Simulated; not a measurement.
**Zr: relaxing cell and atoms and elastic constants**

The task, for Zr: 2 runs in a chain (relaxing cell and atoms and elastic constants).

Method: DFT PBE, scalar-relativistic, plane waves, PAW.

**Experimental background.**

A printed reference work, data compilation reports, for a bulk crystal of Zr at 298.15 K: lattice constant a 3.232 Å; lattice constant c 5.147 Å.

The runs below are set against these values where they give the same quantity.

### Step 1. The structure to begin with

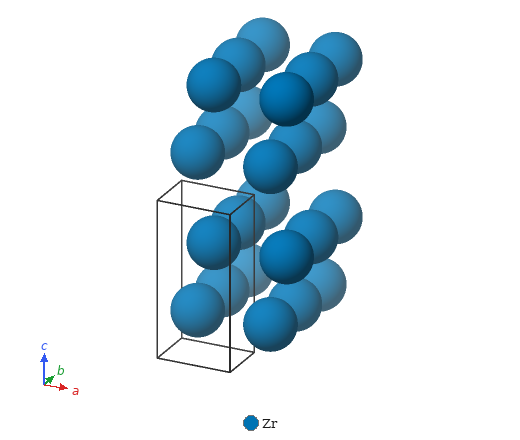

Start, viewed slightly off an axis; zirconium blue. 2×3×2 cells are drawn.

As a file:

```
Zr
1.0
     3.23000    0.00000    0.00000
    -1.61500    2.79726    0.00000
     0.00000    0.00000    5.15000
Zr
2
Direct
  0.33333 0.66667 0.25000
  0.66667 0.33333 0.75000
```

### Step 2. Relaxing cell and atoms: Zr, no spin

Input file input.yaml:

```yaml
crystal:
  lattice:
    - [3.23, 0.0, 0.0]
    - [-1.615, 2.79726205, 0.0]
    - [0.0, 0.0, 5.15]
  atoms:
    - { symbol: Zr, position: [0.3333333333, 0.6666666667, 0.25] }
    - { symbol: Zr, position: [0.6666666667, 0.3333333333, 0.75] }
scf:
  occupations: { method: gaussian, width: 0.1 }
output:
  forces: true
  stress: true
  eigenvalues: true
  write_density: true
  write_potential: true
  elf: true
  volumetric_format: npy
kpoints:
  mp_grid: { grid: [33, 33, 18] }
hamiltonian:
  xc: pbe
relax:
  f_tol: 0.003
  max_steps: 60
  cell: { stress_tol: 0.02 }
```

Started as:

```sh
$ dft run input.yaml --threads 8 --pin off --max-ram 24576MiB --backend cpu --events-out ev --progress --plain --runs-dir out
```

What it wrote:

```text
Warning: RAYON_NUM_THREADS=8 ignored (pool sized by the plan → 8); use --threads N
Engine: dft, x86_64-unknown-linux-gnu
Pseudopotentials: kind: paw
Pseudopotential: Zr, paw, valence charge 12, recommended cutoff 420 eV (normal), Zr.paw
Functional definition: PBE
  parameter kappa = 0.804
  parameter beta = 0.06672455060314922
  exchange = pbe_x(kappa = kappa, mu = beta*pi^2/3)
  correlation = pbe_c(beta = beta)
Crystal: 2 atoms, lattice volume = 46.531 Å³
Basis set: ecut = 420 eV, 929 PW (Γ), exchange–correlation on 48×48×72 points (8 copies of the dense FFT grid, shifted against one another)
Bands: 16, of which v1, the nominal top of the filled ones, is band 12 counted from 1 (11 counted from 0)
Symmetry: 24 space group operations
Space group: P63/mmc (ITA 194), of the structure as read, at distance tolerance 3.6e-5 Å
k-points: 1080 of 19602
Non-local potential: Zr, projectors of the file, l = 0: 3, l = 1: 2, l = 2: 2, l = 3: 2
PAW form: soft (Blöchl's): semilocal exchange-correlation on the pseudo side does not see the compensation charge
PAW one-centre angular grid: Zr, 590 points (default); XC on 64 Gauss nodes
Initial density: superposition of atomic densities (neutral atoms: chi_scale 0, normalization atom), corrected by the library's trained network
Initial wavefunctions: pseudopotential atomic-orbital guess
Functional: x = pbe(κ = 0.804, μ = 0.2195149727645171), c = pbe(β = 0.06672455060314922)
SCF iter   1: F=—  HF=-8367.676632 eV  |F-HF|=—  |Δ(HF+E_count)|=         —  Δρ=3.11e-3  dr2=1.86e-3  ethr=1.77e-3  ⟨swp⟩=4.8  Hψ=73218  notcnv=0
preconditioner: auto → Kerker (q_TF=auto, 2.443 Å⁻¹)  [metal: Δε(μ)=0.004 eV  Ē_g=3.143 eV  σ=0.100 eV  W_gap=0.02  n_scr=10 (ndim 8)  ℏωp=15.4 eV  f_vac=0.000  D(μ)=1.93/eV (n_scr^D=22)]
SCF iter   2: F=—  HF=-8367.675837 eV  |F-HF|=—  |Δ(HF+E_count)|=   7.95e-4  Δρ=1.86e-3  dr2=7.20e-4  ethr=7.75e-6  ⟨swp⟩=2.9  Hψ=37994  notcnv=0
SCF iter   3: F=—  HF=-8367.676164 eV  |F-HF|=—  |Δ(HF+E_count)|=   3.27e-4  Δρ=2.89e-4  dr2=2.79e-5  ethr=3.00e-6  ⟨swp⟩=2.9  Hψ=30080  notcnv=0
SCF iter   4: F=—  HF=-8367.676154 eV  |F-HF|=—  |Δ(HF+E_count)|=   9.91e-6  Δρ=1.02e-4  dr2=3.96e-6  ethr=1.16e-7  ⟨swp⟩=2.7  Hψ=28401  notcnv=0
iter 5 did not close the SCF: its close was put off for the readings that it lacked (scf_convergence_deferred on its scf_iter line)
SCF iter   5: F=-8367.676154 eV  HF=-8367.676154 eV  |F-HF|=3.77e-9  |Δ(HF+E_count)|=   2.50e-7  Δρ=1.42e-5  dr2=6.20e-8  ethr=1.65e-8  ⟨swp⟩=3.0  Hψ=30545  notcnv=0
SCF iter   6: F=-8367.676154 eV  HF=-8367.676154 eV  |F-HF|=9.50e-10  |Δ(HF+E_count)|=   1.43e-8  Δρ=2.91e-6  dr2=2.95e-9  ethr=2.58e-10  ⟨swp⟩=5.0  Hψ=94564  notcnv=0
SCF 1 converged in 6 iterations: F = -8367.676154 eV  dr2 = 2.95e-9
relax step   1: F+E_penalty+E_count = -8367.67615383 eV  Δ(F+E_penalty+E_count) = +0.000e0 eV  max|allowed force component| = 1.099e-16 eV/Å  Δτ_max = 0.0000 Å  P = +0.514 GPa  Ω = 46.531 Å³  (6 SCF iters, dr2 threshold 1.00e-7 eV, accepted)
Crystal: 2 atoms, lattice volume = 47.073 Å³
Basis set: ecut = 420 eV, 941 PW (Γ), exchange–correlation on 48×48×72 points (8 copies of the dense FFT grid, shifted against one another)
Initial density: handed on by an earlier stage of this run
Initial wavefunctions: those handed on with the density
iter 1 solved again at ethr=6.04e-8 eV; its pass at ethr=3.10e-3 eV (dr2=1.45e-5 eV) is discarded
SCF iter   1: F=—  HF=-8367.676045 eV  |F-HF|=—  |Δ(HF+E_count)|=         —  Δρ=2.37e-4  dr2=1.70e-5  ethr=6.04e-8  ⟨swp⟩=3.1  Hψ=119630  notcnv=0
preconditioner: auto → Kerker (q_TF=auto, 2.439 Å⁻¹)  [metal: Δε(μ)=0.002 eV  Ē_g=3.113 eV  σ=0.100 eV  W_gap=0.01  n_scr=10 (ndim 8)  ℏωp=15.3 eV  f_vac=0.000  D(μ)=1.96/eV (n_scr^D=22)]
SCF iter   2: F=—  HF=-8367.676044 eV  |F-HF|=—  |Δ(HF+E_count)|=   9.00e-7  Δρ=1.33e-4  dr2=5.79e-6  ethr=6.04e-8  ⟨swp⟩=1.9  Hψ=22121  notcnv=0
SCF iter   3: F=-8367.676044 eV  HF=-8367.676044 eV  |F-HF|=3.57e-8  |Δ(HF+E_count)|=   6.28e-7  Δρ=1.77e-5  dr2=1.56e-7  ethr=8.33e-10  ⟨swp⟩=6.0  Hψ=113272  notcnv=0
SCF 2 converged in 3 iterations: F = -8367.676044 eV  dr2 = 1.56e-7
relax step   2: F+E_penalty+E_count = -8367.67604443 eV  Δ(F+E_penalty+E_count) = +1.094e-4 eV  max|allowed force component| = 3.123e-17 eV/Å  Δτ_max = 0.0000 Å  P = -0.591 GPa  Ω = 47.073 Å³  energy of the carried Pulay correction = -6.181e-5 eV  (3 SCF iters, dr2 threshold 2.00e-7 eV, rejected (line search))
Crystal: 2 atoms, lattice volume = 46.758 Å³
iter 1 solved again at ethr=1.73e-8 eV; its pass at ethr=3.10e-3 eV (dr2=4.15e-6 eV) is discarded
SCF iter   1: F=—  HF=-8367.676622 eV  |F-HF|=—  |Δ(HF+E_count)|=         —  Δρ=1.19e-4  dr2=3.78e-6  ethr=1.73e-8  ⟨swp⟩=3.1  Hψ=119701  notcnv=0
preconditioner: auto → Kerker (q_TF=auto, 2.441 Å⁻¹)  [metal: Δε(μ)=0.001 eV  Ē_g=3.132 eV  σ=0.100 eV  W_gap=0.01  n_scr=10 (ndim 8)  ℏωp=15.4 eV  f_vac=0.000  D(μ)=1.95/eV (n_scr^D=22)]
SCF iter   2: F=—  HF=-8367.676619 eV  |F-HF|=—  |Δ(HF+E_count)|=   2.86e-6  Δρ=6.33e-5  dr2=1.10e-6  ethr=1.57e-8  ⟨swp⟩=2.0  Hψ=29385  notcnv=0
SCF iter   3: F=—  HF=-8367.676619 eV  |F-HF|=—  |Δ(HF+E_count)|=   2.03e-7  Δρ=8.99e-6  dr2=3.36e-8  ethr=4.58e-9  ⟨swp⟩=2.2  Hψ=29874  notcnv=0
SCF iter   4: F=—  HF=-8367.676619 eV  |F-HF|=—  |Δ(HF+E_count)|=  4.95e-10  Δρ=1.32e-6  dr2=8.68e-10  ethr=1.40e-10  ⟨swp⟩=2.4  Hψ=29603  notcnv=0
SCF iter   5: F=—  HF=-8367.676619 eV  |F-HF|=—  |Δ(HF+E_count)|=  2.00e-11  Δρ=1.77e-7  dr2=1.05e-11  ethr=3.62e-12  ⟨swp⟩=2.3  Hψ=21849  notcnv=0
SCF iter   6: F=-8367.676619 eV  HF=-8367.676619 eV  |F-HF|=0.00e0  |Δ(HF+E_count)|=    0.00e0  Δρ=4.86e-8  dr2=8.45e-13  ethr=1.00e-12  ⟨swp⟩=4.5  Hψ=62325  notcnv=0
SCF 3 converged in 6 iterations: F = -8367.676619 eV  dr2 = 8.45e-13
relax step   3: F+E_penalty+E_count = -8367.67661944 eV  Δ(F+E_penalty+E_count) = -4.656e-4 eV  max|allowed force component| = 4.163e-17 eV/Å  Δτ_max = 0.0000 Å  P = +0.042 GPa  Ω = 46.758 Å³  energy of the carried Pulay correction = -2.603e-5 eV  (6 SCF iters, accepted)
Crystal: 2 atoms, lattice volume = 46.781 Å³
iter 1 solved again at ethr=8.29e-10 eV; its pass at ethr=3.10e-3 eV (dr2=1.99e-7 eV) is discarded
SCF iter   1: F=—  HF=-8367.676633 eV  |F-HF|=—  |Δ(HF+E_count)|=         —  Δρ=3.16e-5  dr2=3.09e-7  ethr=8.29e-10  ⟨swp⟩=3.0  Hψ=117992  notcnv=0
preconditioner: auto → Kerker (q_TF=auto, 2.441 Å⁻¹)  [metal: Δε(μ)=0.004 eV  Ē_g=3.130 eV  σ=0.100 eV  W_gap=0.02  n_scr=10 (ndim 8)  ℏωp=15.4 eV  f_vac=0.000  D(μ)=1.96/eV (n_scr^D=22)]
SCF iter   2: F=—  HF=-8367.676630 eV  |F-HF|=—  |Δ(HF+E_count)|=   2.48e-6  Δρ=1.86e-5  dr2=1.20e-7  ethr=8.29e-10  ⟨swp⟩=1.0  Hψ=17280  notcnv=0
SCF iter   3: F=-8367.676630 eV  HF=-8367.676630 eV  |F-HF|=1.67e-10  |Δ(HF+E_count)|=   1.90e-8  Δρ=1.91e-6  dr2=1.38e-9  ethr=1.40e-10  ⟨swp⟩=5.2  Hψ=96007  notcnv=0
SCF 4 converged in 3 iterations: F = -8367.676630 eV  dr2 = 1.38e-9
relax step   4: F+E_penalty+E_count = -8367.67663041 eV  Δ(F+E_penalty+E_count) = -1.096e-5 eV  max|allowed force component| = 1.110e-16 eV/Å  Δτ_max = 0.0000 Å  P = -0.009 GPa  Ω = 46.781 Å³  energy of the carried Pulay correction = -2.885e-5 eV  (3 SCF iters, dr2 threshold 3.36e-8 eV, accepted)
Initial wavefunctions: pseudopotential atomic-orbital guess (no wavefunctions were taken with the density)
iter 1 solved again at ethr=6.22e-8 eV; its pass at ethr=3.10e-3 eV (dr2=1.49e-5 eV) is discarded
SCF iter   1: F=—  HF=-8367.676662 eV  |F-HF|=—  |Δ(HF+E_count)|=         —  Δρ=1.44e-5  dr2=5.20e-9  ethr=6.22e-8  ⟨swp⟩=3.5  Hψ=128746  notcnv=0
preconditioner: auto → Kerker (q_TF=auto, 2.441 Å⁻¹)  [metal: Δε(μ)=0.003 eV  Ē_g=3.130 eV  σ=0.100 eV  W_gap=0.02  n_scr=10 (ndim 8)  ℏωp=15.4 eV  f_vac=0.000  D(μ)=1.96/eV (n_scr^D=22)]
SCF iter   2: F=—  HF=-8367.676660 eV  |F-HF|=—  |Δ(HF+E_count)|=   2.24e-6  Δρ=7.38e-6  dr2=1.55e-9  ethr=2.17e-11  ⟨swp⟩=2.1  Hψ=29108  notcnv=0
SCF iter   3: F=—  HF=-8367.676660 eV  |F-HF|=—  |Δ(HF+E_count)|=   5.65e-8  Δρ=3.35e-7  dr2=4.97e-11  ethr=6.46e-12  ⟨swp⟩=2.0  Hψ=30271  notcnv=0
SCF iter   4: F=—  HF=-8367.676660 eV  |F-HF|=—  |Δ(HF+E_count)|=  7.28e-12  Δρ=1.04e-7  dr2=3.33e-12  ethr=1.00e-12  ⟨swp⟩=1.0  Hψ=17280  notcnv=0
SCF iter   5: F=-8367.676660 eV  HF=-8367.676660 eV  |F-HF|=0.00e0  |Δ(HF+E_count)|=  3.64e-12  Δρ=1.48e-8  dr2=6.02e-14  ethr=1.00e-12  ⟨swp⟩=4.0  Hψ=60985  notcnv=0
SCF 5 converged in 5 iterations: F = -8367.676660 eV  dr2 = 6.02e-14
relax step   5: F+E_penalty+E_count = -8367.67666012 eV  Δ(F+E_penalty+E_count) = -2.971e-5 eV  max|allowed force component| = 9.368e-17 eV/Å  Δτ_max = 0.0000 Å  P = -0.009 GPa  Ω = 46.781 Å³  stress off target by 1.97e-2 GPa  SCF on the basis re-selected at this cell (its energy is not comparable with the rows above)  (5 SCF iters)
basis re-selected at this cell: Δ(F+E_penalty+E_count) = -2.971e-5 eV, ΔP = +0.000 GPa vs the last step (what re-selecting the basis moved, of the pressure what is left beyond the Pulay correction that the steps carried, after the strain that the cell walked since its last selection, with what the two solves' SCF thresholds leave and, on support functions, any second-order correction that the steps lacked; it is no measure of the basis error at this ecutwfc). This SCF's stress stands 1.97e-2 GPa from its target on what of the cell is left free (relax.cell.stress_tol is 2.00e-2 GPa) and its largest allowed force component is 9.37e-17 eV/Å (relax.f_tol is 3.00e-3 eV/Å): within both
SCF converged after 5 iterations
Free energy (F): -8367.676660 eV
Harris-Foulkes:  -8367.676660 eV  (|F-HF|=0.00e0)
Internal energy: -8367.666883 eV  (E = F + TS)
E sigma→0 (E₀):  -8367.671772 eV
Entropy (-TS):   -0.009777 eV (-4.888 meV/atom)
Fermi energy:    13.939473 eV
--- Per-component energies (eV) ---
  E_band       = -195.609081
  E_kinetic    = 664.971255
  E_local      = -1258.057904  (includes V_loc(G=0)·N_el)
  E_nonlocal   = 161.010921
  E_hartree    = 389.378808
  E_xc         = -322.825363
  E_vxc        = -381.192514  (∫ρ·V_xc dr)
  E_paw        = -5908.224649  (= ΣΔE_a)
  E_vpaw       = -161.098511  (= ΣTr[D̂ρ^β])
  E_aug_tail   = 0.000049  (compensation charges beyond the density's cutoff)
  E_ewald      = -2093.920000
  E_smearing   = -0.009777  (= −TS)
  E_closure    = 0.000000  (closes the sum)
  Σ components = -8367.676660   (vs F -8367.676660, Δ=0.00e0)
--- Forces (eV/Å), atoms counted from 1 ---
  atom   1  Zr    -0.00000000    -0.00000000     0.00000000
  atom   2  Zr    -0.00000000     0.00000000     0.00000000
  max |Σ_I F_I| component: 1.85e-17 eV/Å
--- Stress (GPa, compression-positive) ---
       -0.019725       0.000000       0.000000
        0.000000      -0.019725       0.000000
        0.000000       0.000000       0.013448
  P = ⅓ Tr σ = -0.0087 GPa (-0.087 kbar)
--- Band table (eV; the first three rows and the last of 1080) ---
  k-point 0: bands = ["-34.9015", "-34.7520", "-13.4199", "-12.5616", "-12.5616", "-12.4356", "-12.4250", "-12.4250", "8.2899", "10.9117", "14.7984", "14.7984", "14.9046", "15.0517", "15.4773", "15.4773"]
  k-point 1: bands = ["-34.9003", "-34.7531", "-13.4129", "-12.5606", "-12.5606", "-12.4436", "-12.4260", "-12.4260", "8.3157", "10.9102", "14.7829", "14.7829", "14.8844", "15.0010", "15.4573", "15.4573"]
  k-point 2: bands = ["-34.8970", "-34.7565", "-13.3921", "-12.5575", "-12.5575", "-12.4674", "-12.4291", "-12.4291", "8.3924", "10.9037", "14.7436", "14.7436", "14.8250", "14.8597", "15.4003", "15.4003"]
  k-point 1079: bands = ["-34.7323", "-34.7323", "-13.1918", "-13.1918", "-12.9663", "-12.9663", "-12.5912", "-12.5912", "12.5016", "12.5016", "12.6657", "12.6657", "13.8946", "13.8946", "15.9517", "15.9517"]
--- Relaxed structure (4 steps of the walk, 3 accepted, 1 SCFs on fresh bases) ---
  F+E_penalty+E_count = -8367.67666012 eV   max|allowed force component| = 9.368e-17 eV/Å   (the final SCF, on the basis selected at the relaxed cell)
  cell:  # Å, volume = 46.7810 Å³
    - [3.232499863849388, 0.0, 0.0]
    - [-1.616249931924694, 2.799426999823309, 0.0]
    - [0.0, 0.0, 5.169662551262951]
  atoms:
    - { symbol: Zr, position: [0.33333333333333337, 0.6666666666666667, 0.24999999999999997] }
    - { symbol: Zr, position: [0.6666666666666666, 0.33333333333333337, 0.7499999999999999] }
```

Run time: 3.5 min. Hardware: 8 threads of Intel Xeon at 2.50GHz (Skylake/Cascade Lake), shared host; peak memory 1.1 GiB.

Step by step:

```csv
step,energy from step 1 (eV/cell),largest force component (eV/Å),pressure (GPa),volume (Å³)
1,0.0000,0.0000,0.51,46.53
2,0.0001,0.0000,-0.59,47.07
3,-0.0005,0.0000,0.04,46.76
4,-0.0005,0.0000,-0.01,46.78
5,-0.0005,0.0000,-0.01,46.78
```

Step 1 is the start. Step 5 repeats the geometry before it on a plane-wave basis chosen anew for that cell, so its energy need not be comparable with the rows above. Step 2 was tried and not accepted.

|  | before | after | change |
| --- | --- | --- | --- |
| a (Å) | 3.230 | 3.232 | +0.1 % |
| b (Å) | 3.230 | 3.232 | +0.1 % |
| c (Å) | 5.150 | 5.170 | +0.4 % |
| volume (Å³/atom) | 23.27 | 23.39 | +0.5 % |
| shortest distance (Å) | 3.179 | 3.188 | +0.3 % |
| space group (0.01 Å) | P6_3/mmc | P6_3/mmc | same |

The run keeps the 24 symmetry operations of the start, so it could not have lowered the symmetry.

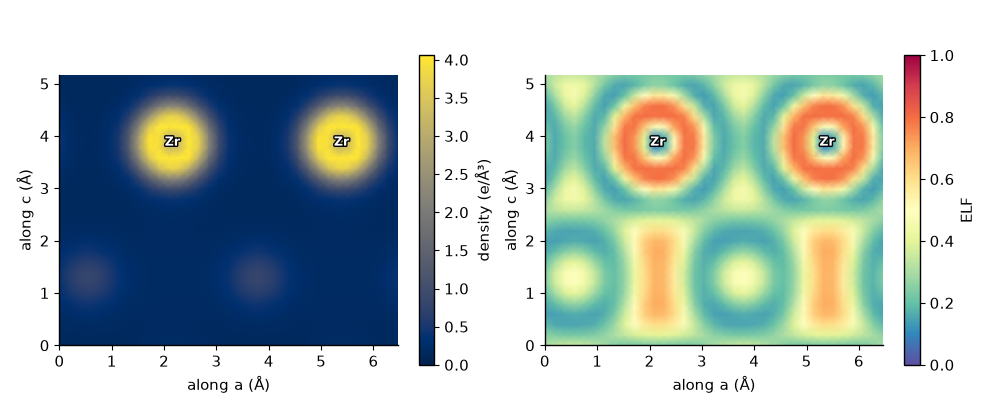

Density (left) and ELF (right) in a lattice plane of the grid's cell (edges 3.23 and 5.17 Å, at 0.333 of the third edge), which holds Zr. Only atoms in the plane are labelled. Both are smooth fields of the valence electrons: close to the nuclei they are not physical.

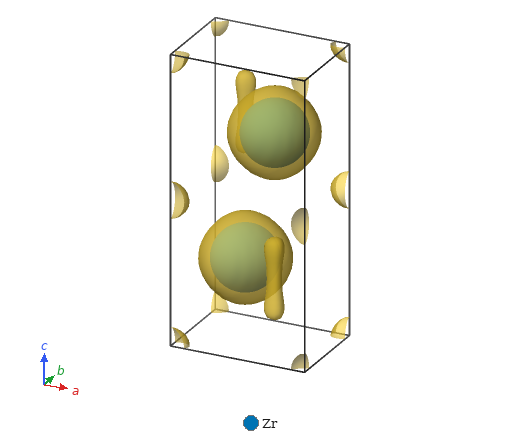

Surface of ELF = 0.68, drawn in one cell.

Maxima of ELF outside the ion cores: 0.74 between the atoms, 2.3 Å from Zr.

(Continued in part 2 of 2.)
